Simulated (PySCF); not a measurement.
# NaBr (SMILES [Na][Br]) at 6 levels

Wanted: a comparison of 6 runs (HF/3-21G, BLYP/def2-SVP, PBE0/def2-SVP, B3LYP/6-31G*, PBE/def2-SVPD) of NaBr. The job is set up through a Python script.

The results are computed with PySCF 2.14.0.

**What is known from experiment.**

The values below are compiled figures from reference works for the free diatomic molecule, not for the rock-salt crystal. They serve as a general guide rather than as fine tests of a calculation.

The equilibrium bond length is $250.2\ \mathrm{pm}$ for $\mathrm{Na^{79}Br}$ [3]; a rounded value of $2.50\ \text{Å}$ is also given [2].

The electric dipole moment is listed as $9.09\ \mathrm{D}$ [2], as $9.12\ \mathrm{D}$ [4] and, for $\mathrm{Na^{79}Br}$, as $30.44 \times 10^{-30}\ \mathrm{C\,m}$ [3]. All three correspond to about $9.1\ \mathrm{D}$.

For the stretching vibration, the harmonic frequency is given as $302\ \mathrm{cm^{-1}}$ [6]. The value of $298.5\ \mathrm{cm^{-1}}$ for $\mathrm{Na^{79}Br}$ [3] is listed as a fundamental but is most likely a harmonic frequency too. Anharmonicity places the true fundamental roughly 2 to 3 $\mathrm{cm^{-1}}$ below the harmonic frequency, so both values are best compared with a calculated harmonic frequency.

The dissociation energy $D_e$ of $\mathrm{Na^{79}Br}$ to neutral atoms is $360\ \mathrm{kJ\,mol^{-1}}$ [3]. An experimental bond energy of $88.5\ \mathrm{kcal\,mol^{-1}}$ [5] is higher by about $10\ \mathrm{kJ\,mol^{-1}}$. Two corrections matter in a comparison with theory. Zero-point motion makes the energy measured from the lowest vibrational level about $2\ \mathrm{kJ\,mol^{-1}}$ smaller than $D_e$. Spin-orbit splitting in the free bromine atom lowers the dissociation limit, so that a calculation without it overestimates the dissociation energy by about $15\ \mathrm{kJ\,mol^{-1}}$.

The electron affinity of the molecule is $0.788 \pm 0.01\ \mathrm{eV}$ [1]. The nuclear quadrupole coupling constant of $^{79}\mathrm{Br}$ has a magnitude of about $58\ \mathrm{MHz}$ [7], a rounded older value.

Sources

[1] a printed reference work, on electron affinities of molecules and radicals
[2] a printed reference work, on thermodynamic properties and molecular dipole moments tables
[3] a printed reference work, on ionic bonding in gas-phase alkali halide molecules
[4] a printed reference work, on molecular shape, bond polarity and dipole moments
[5] a printed reference work, on polar covalence and bond energies of gaseous halides
[6] a printed reference work, on vibrational frequencies versus valence and coordination number
[7] a printed reference work, on nuclear quadrupole coupling in diatomic halides

This is context; the session makes no direct comparison.

### Step 1. The structure to begin with

NaBr has 2 atoms, charge 0, and is taken as a singlet. SMILES: `[Na][Br]`. The coordinates come from a PBE0-D4/def2-TZVP relaxation.

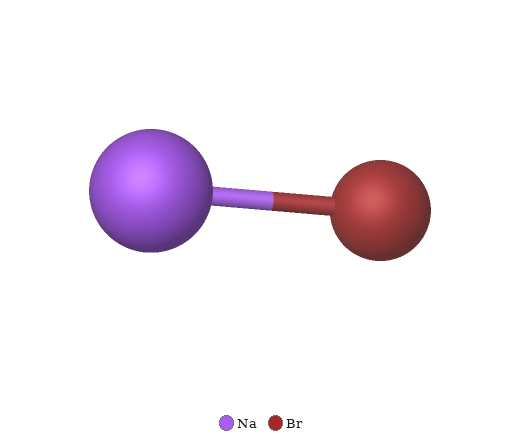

The structure, seen from a chosen angle (sodium purple, bromine red).

### Step 2. Energy and gradient at HF/3-21G (run 1)

Input file calc.py:

```python
import pyscf.grad
from pyscf import gto, scf

molecule = gto.Mole()
molecule.atom = '''
Na     2.016546    -0.716924     1.015463
Br    -2.016546     0.716924    -1.015463
'''
molecule.verbose = 4
molecule.basis = '3-21g'
molecule.max_memory = 1860
molecule.unit = 'bohr'
molecule.build()

calc0 = scf.RHF(molecule)
calc0.conv_tol = 1e-10
calc0.kernel()
if not calc0.converged:
    calc0 = calc0.newton().run(calc0.mo_coeff, calc0.mo_occ)

e_tot = calc0.e_tot
print('E(%s) = %.9f' % ('HF', e_tot))
grad = calc0.Gradients().kernel()
dip = calc0.dip_moment()
pop, q = calc0.mulliken_pop()
```

The run is started by

```
OMP_NUM_THREADS=1 python calc.py
```

The log of the run:

```text
PySCF version 2.14.0

[INPUT] num. atoms = 2
[INPUT] num. electrons = 46
[INPUT] charge = 0
[INPUT] spin (= nelec alpha-beta = 2S) = 0
[INPUT] symmetry False subgroup None
[INPUT] Mole.unit = bohr
[INPUT] Symbol           X                Y                Z      unit          X                Y                Z       unit  Magmom
[INPUT]  1 Na     1.067110187972  -0.379379842762   0.537359878132 AA    2.016546000000  -0.716924000000   1.015463000000 Bohr   0.0
[INPUT]  2 Br    -1.067110187972   0.379379842762  -0.537359878132 AA   -2.016546000000   0.716924000000  -1.015463000000 Bohr   0.0

nuclear repulsion = 81.2619553972818
number of shells = 17
number of NR pGTOs = 81
number of NR cGTOs = 35
basis = 3-21g
ecp = {}

******** <class 'pyscf.scf.hf.RHF'> ********
method = RHF
initial guess = minao
damping factor = 0
level_shift factor = 0
DIIS = <class 'pyscf.scf.diis.CDIIS'>
diis_start_cycle = 1
diis_space = 8
diis_damp = 0
SCF conv_tol = 1e-10
SCF conv_tol_grad = None
SCF max_cycles = 50
direct_scf = True
direct_scf_tol = 1e-13
Set gradient conv threshold to 1e-05
Initial guess from minao.
init E= -2717.88910756277
  HOMO = -0.439184562134551  LUMO = -0.0670020777999174  gap/eV = 10.12760
cycle= 1 E= -2720.95042775572  delta_E= -3.06  |g|= 0.302  |ddm|= 0.832
  HOMO = -0.249421315532283  LUMO = -0.0227505110073185  gap/eV = 6.16803
cycle= 2 E= -2720.98210430949  delta_E= -0.0317  |g|= 0.0851  |ddm|= 0.671
  HOMO = -0.310526380275486  LUMO = -0.0185182588552113  gap/eV = 7.94595
cycle= 3 E= -2720.98413150065  delta_E= -0.00203  |g|= 0.00521  |ddm|= 0.128
  HOMO = -0.31296800461584  LUMO = -0.017507306275147  gap/eV = 8.03990
cycle= 4 E= -2720.98415820201  delta_E= -2.67e-05  |g|= 0.000919  |ddm|= 0.0195
  HOMO = -0.313187725048519  LUMO = -0.0173496628073389  gap/eV = 8.05016
cycle= 5 E= -2720.98415907161  delta_E= -8.7e-07  |g|= 0.000159  |ddm|= 0.00308
  HOMO = -0.31316217794932  LUMO = -0.0173541430633004  gap/eV = 8.04935
cycle= 6 E= -2720.98415911502  delta_E= -4.34e-08  |g|= 3.82e-05  |ddm|= 0.000777
  HOMO = -0.313155150939038  LUMO = -0.0173563803351593  gap/eV = 8.04909
cycle= 7 E= -2720.98415911734  delta_E= -2.31e-09  |g|= 7.63e-06  |ddm|= 0.000239
  HOMO = -0.313153221254857  LUMO = -0.0173569288408573  gap/eV = 8.04903
cycle= 8 E= -2720.98415911743  delta_E= -8.96e-11  |g|= 1.61e-06  |ddm|= 2.86e-05
  HOMO = -0.313153373804436  LUMO = -0.017356986900628  gap/eV = 8.04903
Extra cycle  E= -2720.98415911743  delta_E= -9.09e-13  |g|= 7.36e-07  |ddm|= 5.63e-06
converged SCF energy = -2720.98415911743
E(HF) = -2720.984159117

******** <class 'pyscf.grad.rhf.Gradients'> for <class 'pyscf.scf.hf.RHF'> ********
unit = Eh/Bohr
--------------- RHF gradients ---------------
         x                y                z
0 Na    -0.0064156849     0.0022809093    -0.0032307176
1 Br     0.0064156849    -0.0022809093     0.0032307176
----------------------------------------------
Dipole moment(X, Y, Z, Debye):  8.11854, -2.88631,  4.08821
 ** Mulliken pop  **
pop of  0 Na 1s           1.99956
pop of  0 Na 2s           1.99533
pop of  0 Na 3s           0.19998
pop of  0 Na 4s          -0.03265
pop of  0 Na 2px          1.98392
pop of  0 Na 2py          1.98245
pop of  0 Na 2pz          1.98267
pop of  0 Na 3px          0.07192
pop of  0 Na 3py          0.07543
pop of  0 Na 3pz          0.07492
pop of  0 Na 4px          0.00965
pop of  0 Na 4py          0.01567
pop of  0 Na 4pz          0.01479
pop of  1 Br 1s           1.99981
pop of  1 Br 2s           1.99689
pop of  1 Br 3s           2.00138
pop of  1 Br 4s           0.72319
pop of  1 Br 5s           1.27424
pop of  1 Br 2px          1.99652
pop of  1 Br 2py          1.99666
pop of  1 Br 2pz          1.99664
pop of  1 Br 3px          1.99074
pop of  1 Br 3py          1.99112
pop of  1 Br 3pz          1.99107
pop of  1 Br 4px          0.73839
pop of  1 Br 4py          0.75369
pop of  1 Br 4pz          0.75146
pop of  1 Br 5px          1.09469
pop of  1 Br 5py          1.17059
pop of  1 Br 5pz          1.15954
pop of  1 Br 3dxy         1.99994
pop of  1 Br 3dyz         1.99998
pop of  1 Br 3dz^2        1.99996
pop of  1 Br 3dxz         1.99992
pop of  1 Br 3dx2-y2      1.99993
 ** Mulliken atomic charges  **
charge of    0Na =      0.62636
charge of    1Br =     -0.62636
```

It took 2.7 s on 1 thread of Intel Xeon at 2.50GHz (Skylake/Cascade Lake), shared host; peak memory 0.12 GiB.

### Step 3. Energy and forces at BLYP/def2-SVP (run 2)

Input file job.py:

```python
from pyscf import gto, dft

mol = gto.Mole()
mol.atom = '''
Na     2.016546    -0.716924     1.015463
Br    -2.016546     0.716924    -1.015463
'''
mol.basis = 'def2-svp'
mol.max_memory = 1860
mol.verbose = 3
mol.unit = 'bohr'
mol.charge = 0
mol.build()

ks = dft.RKS(mol)
ks.xc = 'blyp'
ks.conv_tol = 1e-10
ks.grids.level = 5
ks.kernel()
if not ks.converged:
    ks = ks.newton().run(ks.mo_coeff, ks.mo_occ)

e_final = ks.e_tot
print('E = %.10f Eh' % e_final)
grad = ks.nuc_grad_method().kernel()
ks.analyze()
```

The run is started by

```
OMP_NUM_THREADS=1 python job.py
```

The log of the run:

```text
converged SCF energy = -2736.17108229041
E = -2736.1710822904 Eh
--------------- RKS gradients ---------------
         x                y                z
0 Na    -0.0008840429     0.0003145272    -0.0004449869
1 Br     0.0008648520    -0.0003102681     0.0004121041
----------------------------------------------
**** MO energy ****
MO #1   energy= -480.966439336874  occ= 2
MO #2   energy= -61.6956808806356  occ= 2
MO #3   energy= -55.6357355089038  occ= 2
MO #4   energy= -55.6348294159032  occ= 2
MO #5   energy= -55.634829330167   occ= 2
MO #6   energy= -38.0023011396903  occ= 2
MO #7   energy= -8.28768081711327  occ= 2
MO #8   energy= -6.16680718395325  occ= 2
MO #9   energy= -6.16344492308569  occ= 2
MO #10  energy= -6.16344442809949  occ= 2
MO #11  energy= -2.37447326509669  occ= 2
MO #12  energy= -2.37352081476334  occ= 2
MO #13  energy= -2.37351686107864  occ= 2
MO #14  energy= -2.37098888787754  occ= 2
MO #15  energy= -2.37098622680329  occ= 2
MO #16  energy= -2.09247522285246  occ= 2
MO #17  energy= -1.07597394345226  occ= 2
MO #18  energy= -1.07597393862519  occ= 2
MO #19  energy= -1.07507264962484  occ= 2
MO #20  energy= -0.584677302338107 occ= 2
MO #21  energy= -0.193322476960423 occ= 2
MO #22  energy= -0.170969689029862 occ= 2
MO #23  energy= -0.170969616454027 occ= 2
MO #24  energy= -0.0836537729114117 occ= 0
MO #25  energy= 0.00409873878911629 occ= 0
MO #26  energy= 0.00409874378253109 occ= 0
MO #27  energy= 0.0337221173055564 occ= 0
MO #28  energy= 0.0643733075685193 occ= 0
MO #29  energy= 0.226082226348124  occ= 0
MO #30  energy= 0.22608222982792   occ= 0
MO #31  energy= 0.23423688889719   occ= 0
MO #32  energy= 0.234236937077544  occ= 0
MO #33  energy= 0.297076392431706  occ= 0
MO #34  energy= 0.493761178912342  occ= 0
MO #35  energy= 0.585982748210871  occ= 0
MO #36  energy= 0.589613966338023  occ= 0
MO #37  energy= 0.589614195740778  occ= 0
MO #38  energy= 0.611479870079294  occ= 0
MO #39  energy= 0.611480204209307  occ= 0
MO #40  energy= 0.735342236957364  occ= 0
MO #41  energy= 0.735342244308879  occ= 0
MO #42  energy= 0.737393533739722  occ= 0
MO #43  energy= 3.39577368771533   occ= 0
MO #44  energy= 3.39577758823525   occ= 0
MO #45  energy= 3.40418600084634   occ= 0
MO #46  energy= 3.43399781480443   occ= 0
MO #47  energy= 3.43399961583136   occ= 0
 ** Mulliken atomic charges  **
charge of    0Na =      0.70617
charge of    1Br =     -0.70617
Dipole moment(X, Y, Z, Debye):  6.68217, -2.37565,  3.36491
```

Run time: 10 s. Hardware: 1 thread of Intel Xeon at 2.50GHz (Skylake/Cascade Lake), shared host; peak memory 0.49 GiB.

Runs 3 to 4 aren't shown in full; the table further down has their settings and results.

### Step 4. Energy and forces at B3LYP/6-31G(d) (Cartesian functions) (run 5)

Input file run.py:

```python
import pyscf.grad
from pyscf import gto, dft

mol = gto.M(
    atom='''
Na       1.067110      -0.379380       0.537360
Br      -1.067110       0.379380      -0.537360
''',
    max_memory=1860,
    verbose=3,
    cart=True,
    basis='6-31g*',
)

mf = dft.RKS(mol, xc='b3lyp')
mf.conv_tol = 1e-10
mf.grids.level = 5
mf.kernel()
if not mf.converged:
    mf = mf.newton().run(mf.mo_coeff, mf.mo_occ)

e_tot = mf.e_tot
print('Final energy', e_tot)
grad = mf.Gradients().kernel()
mf.analyze()
```

The run is started by

```
OMP_NUM_THREADS=1 python run.py
```

The log of the run:

```text
converged SCF energy = -2736.25268275366
Final energy -2736.2526827536585
--------------- RKS gradients ---------------
         x                y                z
0 Na    -0.0011519005     0.0004095043    -0.0005802280
1 Br     0.0011523145    -0.0004310048     0.0005372118
----------------------------------------------
**** MO energy ****
MO #1   energy= -482.760000673467  occ= 2
MO #2   energy= -62.4185281792872  occ= 2
MO #3   energy= -56.2375811503087  occ= 2
MO #4   energy= -56.2369843720819  occ= 2
MO #5   energy= -56.2369843065423  occ= 2
MO #6   energy= -38.5306947016146  occ= 2
MO #7   energy= -8.60486731117204  occ= 2
MO #8   energy= -6.42817301518778  occ= 2
MO #9   energy= -6.42571781301246  occ= 2
MO #10  energy= -6.4257173763271   occ= 2
MO #11  energy= -2.52297324309734  occ= 2
MO #12  energy= -2.5221949196787   occ= 2
MO #13  energy= -2.52219128008432  occ= 2
MO #14  energy= -2.5202352563291   occ= 2
MO #15  energy= -2.5202323640567   occ= 2
MO #16  energy= -2.26979248500479  occ= 2
MO #17  energy= -1.20169043988464  occ= 2
MO #18  energy= -1.20169043383209  occ= 2
MO #19  energy= -1.20036063702457  occ= 2
MO #20  energy= -0.662253810230354 occ= 2
MO #21  energy= -0.238176328323978 occ= 2
MO #22  energy= -0.217929115080106 occ= 2
MO #23  energy= -0.217929082779906 occ= 2
MO #24  energy= -0.0773876498376031 occ= 0
MO #25  energy= -0.00274082246689762 occ= 0
MO #26  energy= -0.00274082105974095 occ= 0
MO #27  energy= 0.0208462711743566 occ= 0
MO #28  energy= 0.0606205989973494 occ= 0
MO #29  energy= 0.111219037108278  occ= 0
MO #30  energy= 0.11121904106895   occ= 0
MO #31  energy= 0.166821541744478  occ= 0
MO #32  energy= 0.321799650133261  occ= 0
MO #33  energy= 0.321799665559627  occ= 0
MO #34  energy= 0.325561765389466  occ= 0
MO #35  energy= 0.325561774271263  occ= 0
MO #36  energy= 0.325951572222584  occ= 0
MO #37  energy= 0.399885476714862  occ= 0
MO #38  energy= 0.420676096035387  occ= 0
MO #39  energy= 0.420676169939324  occ= 0
MO #40  energy= 0.501705872329689  occ= 0
MO #41  energy= 0.530064441137492  occ= 0
MO #42  energy= 0.695221926487467  occ= 0
MO #43  energy= 0.695222141821908  occ= 0
MO #44  energy= 0.778280319175436  occ= 0
MO #45  energy= 0.778280621396782  occ= 0
MO #46  energy= 0.985975666391624  occ= 0
MO #47  energy= 1.88441158371279   occ= 0
MO #48  energy= 4.8061618965523    occ= 0
MO #49  energy= 4.80616468568691   occ= 0
MO #50  energy= 4.84133150579373   occ= 0
MO #51  energy= 4.84133366413432   occ= 0
MO #52  energy= 4.95582332427645   occ= 0
MO #53  energy= 6.38513597892542   occ= 0
MO #54  energy= 90.4048707870279   occ= 0
 ** Mulliken atomic charges  **
charge of    0Na =      0.81307
charge of    1Br =     -0.81307
Dipole moment(X, Y, Z, Debye):  7.45196, -2.64933,  3.75255
```

Wall time 15 s (1 thread of Intel Xeon at 2.50GHz (Skylake/Cascade Lake), shared host); peak memory 0.54 GiB.

### Step 5. Energy and forces at PBE/def2-SVPD (run 6)

Input file job.py:

```python
from pyscf import gto, dft

mol = gto.M(
    atom=[
    ('Na', (1.067110, -0.379380, 0.537360)),
    ('Br', (-1.067110, 0.379380, -0.537360)),
],
    verbose=3,
    spin=0,
    basis='def2-svpd',
    max_memory=1860,
)

calc0 = dft.RKS(mol)
calc0.xc = 'pbe'
calc0.grids.level = 5
calc0.conv_tol = 1e-10
calc0.kernel()
if not calc0.converged:
    calc0 = calc0.newton().run(calc0.mo_coeff, calc0.mo_occ)

energy = calc0.e_tot
print('E(%s) = %.9f' % ('PBE', energy))
grad = calc0.nuc_grad_method().kernel()
dip = calc0.dip_moment()
pop, q = calc0.mulliken_pop()
```

The run is started by

```
OMP_NUM_THREADS=1 python job.py
```

The log of the run:

```text
converged SCF energy = -2735.65076361423
E(PBE) = -2735.650763614
--------------- RKS gradients ---------------
         x                y                z
0 Na    -0.0029157173     0.0010367851    -0.0014680761
1 Br     0.0028938055    -0.0010306256     0.0014396509
----------------------------------------------
Dipole moment(X, Y, Z, Debye):  7.41064, -2.63464,  3.73175
 ** Mulliken pop  **
pop of  0 Na 1s           1.99952
pop of  0 Na 2s           1.98553
pop of  0 Na 3s           0.18583
pop of  0 Na 4s          -0.03943
pop of  0 Na 2px          1.99104
pop of  0 Na 2py          1.99300
pop of  0 Na 2pz          1.99271
pop of  0 Na 3px          0.01949
pop of  0 Na 3py          0.04260
pop of  0 Na 3pz          0.03924
pop of  0 Na 4px         -0.00605
pop of  0 Na 4py         -0.01251
pop of  0 Na 4pz         -0.01157
pop of  0 Na 3dxy         0.01243
pop of  0 Na 3dyz         0.00441
pop of  0 Na 3dz^2        0.00885
pop of  0 Na 3dxz         0.01157
pop of  0 Na 3dx2-y2      0.01114
pop of  1 Br 1s           1.99992
pop of  1 Br 2s           1.99955
pop of  1 Br 3s           1.99004
pop of  1 Br 4s           1.45642
pop of  1 Br 5s           0.48893
pop of  1 Br 6s           0.07304
pop of  1 Br 2px          1.99881
pop of  1 Br 2py          1.99885
pop of  1 Br 2pz          1.99884
pop of  1 Br 3px          1.99099
pop of  1 Br 3py          1.99136
pop of  1 Br 3pz          1.99131
pop of  1 Br 4px          0.76386
pop of  1 Br 4py          0.79371
pop of  1 Br 4pz          0.78936
pop of  1 Br 5px          1.02066
pop of  1 Br 5py          1.03616
pop of  1 Br 5pz          1.03390
pop of  1 Br 6px          0.09885
pop of  1 Br 6py          0.12191
pop of  1 Br 6pz          0.11855
pop of  1 Br 3dxy         1.63716
pop of  1 Br 3dyz         1.63746
pop of  1 Br 3dz^2        1.63733
pop of  1 Br 3dxz         1.63711
pop of  1 Br 3dx2-y2      1.63716
pop of  1 Br 4dxy         0.34943
pop of  1 Br 4dyz         0.34924
pop of  1 Br 4dz^2        0.34933
pop of  1 Br 4dxz         0.34945
pop of  1 Br 4dx2-y2      0.34942
pop of  1 Br 5dxy         0.01450
pop of  1 Br 5dyz         0.01374
pop of  1 Br 5dz^2        0.01397
pop of  1 Br 5dxz         0.01492
pop of  1 Br 5dx2-y2      0.01467
pop of  1 Br 6dxy         0.00293
pop of  1 Br 6dyz         0.00084
pop of  1 Br 6dz^2        0.00161
pop of  1 Br 6dxz         0.00373
pop of  1 Br 6dx2-y2      0.00319
 ** Mulliken atomic charges  **
charge of    0Na =      0.77219
charge of    1Br =     -0.77219
```

Wall time 11 s (1 thread of Intel Xeon at 2.50GHz (Skylake/Cascade Lake), shared host); peak memory 0.58 GiB.

### Step 6. Overview of the runs

| run | level | integration grid | Cartesian functions | energy (Eh) | dipole moment (D) | HOMO energy (eV) | LUMO energy (eV) | wall time |
| --- | --- | --- | --- | --- | --- | --- | --- | --- |
| 1 | HF/3-21G | – | no | -2720.984159 | 9.54 | -8.52 | -0.47 | 2.7 s |
| 2 | BLYP/def2-SVP | 5 | no | -2736.171082 | 7.85 | -4.65 | -2.28 | 10 s |
| 3 | PBE0/def2-SVP | 5 | no | -2735.749979 | 8.64 | -5.99 | -1.69 | 7.2 s |
| 4 | B3LYP/6-31G* (spherical functions) | 5 | no | -2736.244121 | 8.75 | -5.93 | -2.11 | 14 s |
| 5 | B3LYP/6-31G* (Cartesian functions) | 5 | yes | -2736.252683 | 8.75 | -5.93 | -2.11 | 15 s |
| 6 | PBE/def2-SVPD | 5 | no | -2735.650764 | 8.71 | -5.11 | -2.28 | 11 s |

### Step 7. Summary of results

```
                       quantity           value
            run 6: total energy  -2735.65076 Eh
           run 6: dipole moment          8.71 D
             run 6: HOMO energy        -5.11 eV
             run 6: LUMO energy        -2.28 eV
           run 6: HOMO–LUMO gap         2.83 eV
run 6: largest force on an atom      0.176 eV/Å
```

**Reading.** The dipole moment (its size) runs from 7.85 D (BLYP/def2-SVP) to 9.54 D (HF/3-21G). The two ends differ in method and basis. The HOMO–LUMO gap runs from 2.38 eV (BLYP/def2-SVP) to 8.05 eV (HF/3-21G). Totals of different functionals can't be ranked against each other. All runs together took 60 s, the longest 15 s.
